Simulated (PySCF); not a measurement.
**C3H4 (cyclopropene) at 6 levels**

Wanted: a comparison of 6 runs (HF/STO-3G, B3LYP/aug-cc-pVDZ, BLYP/aug-cc-pVDZ, M06-2X/aug-cc-pVDZ, r2SCAN/aug-cc-pVDZ, revPBE/aug-cc-pVDZ) of C3H4 (cyclopropene). 

The calculation is run with PySCF 2.14.0.

3 further runs of the same task are left out: 3 set aside as unsound or not needed.

**Experimental background.**

Cyclopropene, C₃H₄: gas-phase structure, dipole moment and proton coupling

Cyclopropene is a planar three-membered carbon ring of C₂ᵥ symmetry, in which a C=C double bond of 1.2934 ± 0.0003 Å is closed by a methylene group through two equal C–C single bonds of 1.5051 ± 0.0003 Å [1]. These lengths imply a ring angle of only about 51° at the methylene carbon. The olefinic C–H bonds measure 1.0719 ± 0.0006 Å and the methylene C–H bonds 1.0853 ± 0.0008 Å [1]. The olefinic hydrogens are bent far outward, with an H–C=C angle of 149.95 ± 0.06°, while the methylene H–C–H angle is 114.32 ± 0.12° [1].

All these parameters are compiled values from microwave spectroscopy of the gas. They belong to the rₘ(ρ) structure, in which the moments of inertia of the isotopologues are scaled to remove most of the vibrational contribution, so they are best compared with a computed equilibrium geometry.

The total dipole moment of the free molecule is 0.45 D, a compiled value [2]; by symmetry it lies along the twofold axis. The three-bond coupling between the two olefinic protons, from ¹H NMR, probably in solution rather than the gas, is compiled as 1.3 Hz [3]. This is far below the roughly 10 Hz usual for cis protons on an open-chain double bond, a reduction commonly attributed to the wide H–C=C angles.

Sources

[1] a printed reference work, on gas-phase structures of small organic molecules
[2] a printed reference work, on calculated versus experimental dipole moments of hydrocarbons
[3] a printed reference work, on proton NMR spin systems and coupling constants

The runs below aren't set against these values.

## Step 1: The structure to begin with

C3H4 has 7 atoms, charge 0, and is taken as a singlet. As SMILES, `C1=CC1`. Geometry: relaxed at PBE0-D4/def2-TZVP.

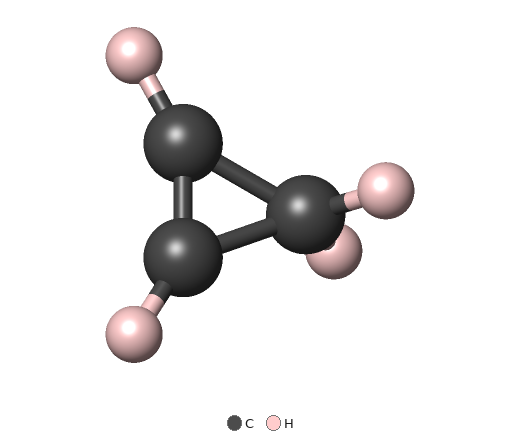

The structure, seen from a chosen angle (carbon dark grey, hydrogen pink).

## Step 2: The energy at HF/STO-3G (run 1)

job.py reads:

```python
from pyscf import gto

mol = gto.M(
    atom='''
C     -0.752090    -0.248530    -0.376670
C      0.214970     0.558440    -0.641260
C      0.341100    -0.196810     0.646440
H     -1.695090    -0.691520    -0.647080
H      0.670660     1.282600    -1.294370
H      0.170440     0.318020     1.592540
H      1.050010    -1.022200     0.720390
''',
    verbose=3,
    basis='sto-3g',
    charge=0,
    max_memory=1860,
)

calc0 = mol.RHF()
calc0.conv_tol = 1e-10
calc0.kernel()
if not calc0.converged:
    calc0 = calc0.newton().run(calc0.mo_coeff, calc0.mo_occ)

e_final = calc0.e_tot
print(f'total energy: {e_final:.8f} hartree')
```

The run is started by

```bash
$ OMP_NUM_THREADS=1 python job.py
```

Log:

```text
converged SCF energy = -114.400875451035
total energy: -114.40087545 hartree
```

Run time: 0.58 s. Hardware: 1 thread of Arm Neoverse V2, shared host; peak memory 0.12 GiB.

## Step 3: A single-point energy at B3LYP/aug-cc-pVDZ (run 2)

job.py reads:

```python
# C1=CC1
from pyscf import gto, dft

system = gto.Mole()
system.atom = '''
C     -1.421244    -0.469654    -0.711803
C      0.406234     1.055299    -1.211806
C      0.644586    -0.371917     1.221595
H     -3.203256    -1.306783    -1.222804
H      1.267364     2.423763    -2.446005
H      0.322085     0.600971     3.009464
H      1.984231    -1.931678     1.361340
'''
system.charge = 0
system.basis = 'aug-cc-pvdz'
system.max_memory = 1860
system.unit = 'bohr'
system.verbose = 3
system.build()

mf = dft.RKS(system)
mf.xc = 'b3lyp'
mf.conv_tol = 1e-10
mf.grids.level = 5
mf.kernel()
if not mf.converged:
    mf = mf.newton().run(mf.mo_coeff, mf.mo_occ)

etot = mf.e_tot
print('E = %.10f Eh' % etot)
```

The run is started by

```bash
$ OMP_NUM_THREADS=1 python job.py
```

Log:

```text
converged SCF energy = -116.631327604109
E = -116.6313276041 Eh
```

Wall time 14 s (1 thread of Arm Neoverse V2, shared host); peak memory 0.53 GiB.

Runs 3 to 5 aren't shown in full; the table further down has their settings and results.

## Step 4: The energy at revPBE/aug-cc-pVDZ (run 6)

input.py reads:

```python
from pyscf import gto, dft

mol = gto.M(
    atom=[
    ('C', (-0.752090, -0.248530, -0.376670)),
    ('C', (0.214970, 0.558440, -0.641260)),
    ('C', (0.341100, -0.196810, 0.646440)),
    ('H', (-1.695090, -0.691520, -0.647080)),
    ('H', (0.670660, 1.282600, -1.294370)),
    ('H', (0.170440, 0.318020, 1.592540)),
    ('H', (1.050010, -1.022200, 0.720390)),
],
    max_memory=1860,
    verbose=3,
    charge=0,
    spin=0,
    basis='aug-cc-pvdz',
)

ks = dft.RKS(mol)
ks.xc = 'revpbe'
ks.conv_tol = 1e-10
ks.grids.level = 5
ks.kernel()
if not ks.converged:
    ks = ks.newton().run(ks.mo_coeff, ks.mo_occ)

e_tot = ks.e_tot
print('E = %.10f Eh' % e_tot)
```

The run is started by

```bash
$ OMP_NUM_THREADS=1 python input.py
```

Log:

```text
converged SCF energy = -116.602543138902
E = -116.6025431389 Eh
```

It took 14 s on 1 thread of Arm Neoverse V2, shared host; peak memory 0.52 GiB.

## Step 5: All runs side by side

| run | level | integration grid | energy (Eh) | dipole moment (D) | HOMO energy (eV) | LUMO energy (eV) | wall time |
| --- | --- | --- | --- | --- | --- | --- | --- |
| 1 | HF/STO-3G | – | -114.400875 | 0.53 | -8.35 | 8.88 | 0.58 s |
| 2 | B3LYP/aug-cc-pVDZ | 5 | -116.631328 | 0.48 | -7.02 | -0.29 | 14 s |
| 3 | BLYP/aug-cc-pVDZ | 5 | -116.568818 | 0.48 | -5.95 | -0.94 | 14 s |
| 4 | M06-2X/aug-cc-pVDZ | 5 | -116.579358 | 0.50 | -8.45 | 0.10 | 30 s |
| 5 | r2SCAN/aug-cc-pVDZ | 5 | -116.553987 | 0.50 | -6.24 | -0.74 | 32 s |
| 6 | revPBE/aug-cc-pVDZ | 5 | -116.602543 | 0.48 | -6.03 | -0.96 | 14 s |

## Step 6: What came out

| quantity | value |
| --- | --- |
| run 6: total energy | -116.60254 Eh |
| run 6: dipole moment | 0.48 D |
| run 6: HOMO energy | -6.03 eV |
| run 6: LUMO energy | -0.96 eV |
| run 6: HOMO–LUMO gap | 5.07 eV |

The dipole moment (its size) runs from 0.48 D (BLYP/aug-cc-pVDZ) to 0.53 D (HF/STO-3G). The two ends differ in method and basis. The HOMO–LUMO gap runs from 5.01 eV (BLYP/aug-cc-pVDZ) to 17.23 eV (HF/STO-3G). Totals of different functionals can't be ranked against each other. In run 1 the basis is minimal, so the values are rough. All runs together took 1.8 min, the longest 32 s.
